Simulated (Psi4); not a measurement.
**BrF (bromine fluoride): TPSS/cc-pVQZ (sweep point 3)**

What is the vertical singlet–triplet gap of BrF (bromine fluoride) at TPSS/cc-pVQZ (sweep point 3)? 

The results are computed with Psi4 1.11.

**What is known from experiment.**

All values here are compiled ones for gaseous BrF, better suited to checking a calculation broadly than to fine tests.

The bond length is given as 1.76 Å, mainly from molecular spectroscopy [4], and as 1.7556 Å [5]. The second is an older value, slightly below the usual equilibrium length of 1.76 Å, so its last two digits should carry little weight.

The bond dissociation energy is 59.4 kcal/mol at 298 K [9]. The same figure recurs elsewhere [10][11] and counts once; it is old, and some later compilations give more. A static calculation without spin-orbit coupling should come out roughly 4 kcal/mol higher, mostly because of the splitting in atomic bromine. Zero-point energy, about 1 kcal/mol, is nearly cancelled by the thermal correction to 298 K.

The formation enthalpy is −58.6 kJ/mol at 298.15 K [1], −12.1 ± 0.4 kcal/mol (about −51 kJ/mol) at 0 K [3], and −93.8 kJ/mol in another compilation [2]. The first two agree once the heat content of the elements, chiefly condensed bromine, is allowed for. Combined with the enthalpies of the gaseous atoms, −58.6 kJ/mol also reproduces the dissociation energy above, whereas −93.8 kJ/mol would require a bond stronger by some 35 kJ/mol and is doubtful.

The dipole moment is listed as 1.42 D [6] and 1.29 D [7]. The lower figure is an old microwave value, and later measurements support the higher.

The ⁷⁹Br quadrupole coupling is 1089.0 MHz in magnitude [8], an old value that tests the size of the computed field gradient but not its sign.

Sources

[1] a printed reference work, on standard electrode potentials and thermochemical data tables
[2] a printed reference work, on standard thermodynamic properties of inorganic substances
[3] a printed reference work, on enthalpies of formation of small gas molecules
[4] a printed reference work, on bond energies and bond lengths of simple molecules
[5] a printed reference work, on bond force constants and lengths of diatomic molecules
[6] a printed reference work, on molecular shape, bond polarity and dipole moments
[7] a printed reference work, on preparation and properties of halogen fluorides
[8] a printed reference work, on nuclear quadrupole coupling in diatomic halides
[9] a printed reference work, on bond dissociation energies of gaseous molecules
[10] a printed reference work, on lone pairs, electronegativity and diatomic bond energies
[11] a printed reference work, on thermodynamic properties of gaseous interhalogen compounds

The runs below aren't set against these values.

## (1) The system as given

The species is BrF (2 atoms), meant as a singlet with charge 0. As SMILES, `FBr`. The coordinates come from a PBE0-D4/def2-TZVP relaxation.

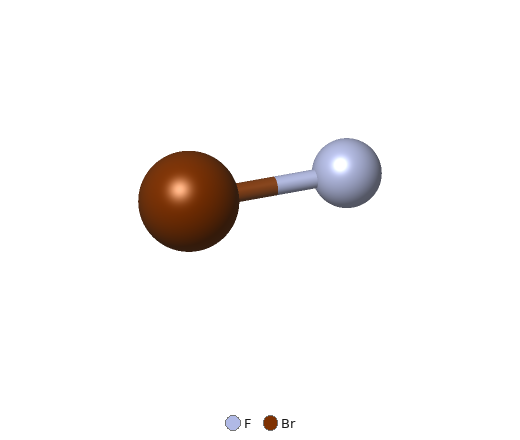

The structure, seen from a chosen angle (fluorine light blue, bromine brown).

## (2) A single-point energy at TPSS/cc-pVQZ (sweep point 3)

job.in reads:

```
memory 1600 mb

molecule molecule1 {
  0 1
  F      0.000000     0.000000     0.023210
  Br     0.000000     0.000000     1.776730
  symmetry c1
}

set globals {
  basis                cc-pVQZ
  puream               true
  scf_type             pk
  dft_radial_points    99
  dft_spherical_points 590
}

e_tot = energy("tpss")
print_variables()
```

On the command line:

```sh
$ psi4 -i job.in -o job.out -n 1
```

job.out (excerpt; [...] marks lines left out):

```text
[...]
  Running in c1 symmetry.
[...]
  Nuclear repulsion =   95.060690132447888
[...]
  Multiplicity = 1
[...]
  Nalpha       = 22
  Nbeta        = 22
[...]
    Number of basis functions: 123
[...]
   @RKS iter   1: -2673.64737505343146   -1.22181e+00   1.24343e-02 ADIIS/DIIS
[...]
   @RKS iter   8: -2673.95075072077543   -1.49202e-07   2.49898e-07 DIIS
[...]
    Orbital Energies [Eh]
    ---------------------
    Doubly Occupied:
       1A   -481.806889     2A    -62.018646     3A    -55.857088
       4A    -55.849066     5A    -55.849066     6A    -24.440641
       7A     -8.545793     8A     -6.398464     9A     -6.373996
      10A     -6.373996    11A     -2.562824    12A     -2.556715
      13A     -2.556715    14A     -2.538639    15A     -2.538639
      16A     -1.139738    17A     -0.739360    18A     -0.471979
      19A     -0.411730    20A     -0.411730    21A     -0.275427
      22A     -0.275427
[...]
  @RKS Final Energy: -2673.95075072077543
   => Energetics <=
    Nuclear Repulsion Energy =             95.0606901324478883
    One-Electron Energy =               -3909.1736145308423147
    Two-Electron Energy =                1241.7998064870112103
    DFT Exchange-Correlation Energy =    -101.6376328093920165
    Empirical Dispersion Energy =           0.0000000000000000
    VV10 Nonlocal Energy =                  0.0000000000000000
    Total Energy =                      -2673.9507507207754315
[...]
 Multipole Moments:
 ------------------------------------------------------------------------------------
     Multipole            Electronic (a.u.)      Nuclear  (a.u.)        Total (a.u.)
 ------------------------------------------------------------------------------------
 L = 1.  Multiply by 2.5417464519 to convert [e a0] to [Debye]
 Dipole X            :          0.0000000            0.0000000            0.0000000
 Dipole Y            :         -0.0000000            0.0000000           -0.0000000
 Dipole Z            :          1.9903474           -1.5337389            0.4566085
 Magnitude           :                                                    0.4566085
[...]
```

Wall time 68 s (1 thread of Intel Xeon at 2.70GHz, shared host); peak memory 1.6 GiB.

## (3) The triplet, same level

job.in reads:

```
memory 1600 mb

molecule m {
  0 3
  F      0.000000     0.000000     0.023210
  Br     0.000000     0.000000     1.776730
  symmetry c1
}

set {
  basis cc-pVQZ
  reference uks
  puream true
  scf_type pk
  dft_radial_points 99
  dft_spherical_points 590
  maxiter 100
}

energy_value, wavefunction = energy('tpss', return_wfn=True)
```

On the command line:

```sh
$ psi4 job.in job.out -n 1
```

job.out (excerpt; [...] marks lines left out):

```text
[...]
  Running in c1 symmetry.
[...]
  Nuclear repulsion =   95.060690132447888
[...]
  Multiplicity = 3
[...]
  Nalpha       = 23
  Nbeta        = 21
[...]
    Number of basis functions: 123
[...]
   @UKS iter   1: -2673.54647882420522   -1.12091e+00   1.24583e-02 ADIIS/DIIS
[...]
   @UKS iter   9: -2673.85663904263492   -5.31713e-07   5.20403e-07 DIIS
[...]
   @S^2 Observed:                2.003570295E+00
[...]
    Orbital Energies [Eh]
    ---------------------
    Alpha Occupied:
       1A   -481.814948     2A    -62.025462     3A    -55.861804
       4A    -55.860649     5A    -55.855581     6A    -24.421457
       7A     -8.555059     8A     -6.398482     9A     -6.395925
      10A     -6.381106    11A     -2.569484    12A     -2.569109
      13A     -2.558077    14A     -2.556121    15A     -2.553029
      16A     -1.139627    17A     -0.768159    18A     -0.478856
      19A     -0.434215    20A     -0.407281    21A     -0.322795
      22A     -0.285989    23A     -0.181855
    Alpha Virtual:
      24A      0.119536    25A      0.129567    26A      0.131177
[...]
  @UKS Final Energy: -2673.85663904263492
   => Energetics <=
    Nuclear Repulsion Energy =             95.0606901324478883
    One-Electron Energy =               -3908.9752360834436331
    Two-Electron Energy =                1241.7184105990299940
    DFT Exchange-Correlation Energy =    -101.6605036906688326
    Empirical Dispersion Energy =           0.0000000000000000
    VV10 Nonlocal Energy =                  0.0000000000000000
    Total Energy =                      -2673.8566390426349244
[...]
 Multipole Moments:
 ------------------------------------------------------------------------------------
     Multipole            Electronic (a.u.)      Nuclear  (a.u.)        Total (a.u.)
 ------------------------------------------------------------------------------------
 L = 1.  Multiply by 2.5417464519 to convert [e a0] to [Debye]
 Dipole X            :         -0.0000000            0.0000000           -0.0000000
 Dipole Y            :          0.0000000            0.0000000            0.0000000
 Dipole Z            :          1.9183079           -1.5337389            0.3845690
 Magnitude           :                                                    0.3845690
[...]
```

It took 74 s on 1 thread of Intel Xeon at 2.70GHz, shared host; peak memory 1.6 GiB.

## (4) Results

At TPSS/cc-pVQZ (sweep point 3):

| quantity | value |
| --- | --- |
| singlet: total energy | -2673.95075 Eh |
| singlet: dipole moment | 1.16 D |
| singlet: HOMO energy | -7.49 eV |
| singlet: LUMO energy | -4.36 eV |
| singlet: HOMO–LUMO gap | 3.14 eV |
| triplet: total energy | -2673.85664 Eh |
| triplet: dipole moment | 0.98 D |
| triplet: HOMO energy (highest over α and β) | -4.95 eV |
| triplet: ⟨S²⟩ | 2.004 |
| vertical energy of the triplet above the singlet | 2.561 eV |

**Reading.** At this shape the triplet lies 2.56 eV (59 kcal/mol) above the singlet.
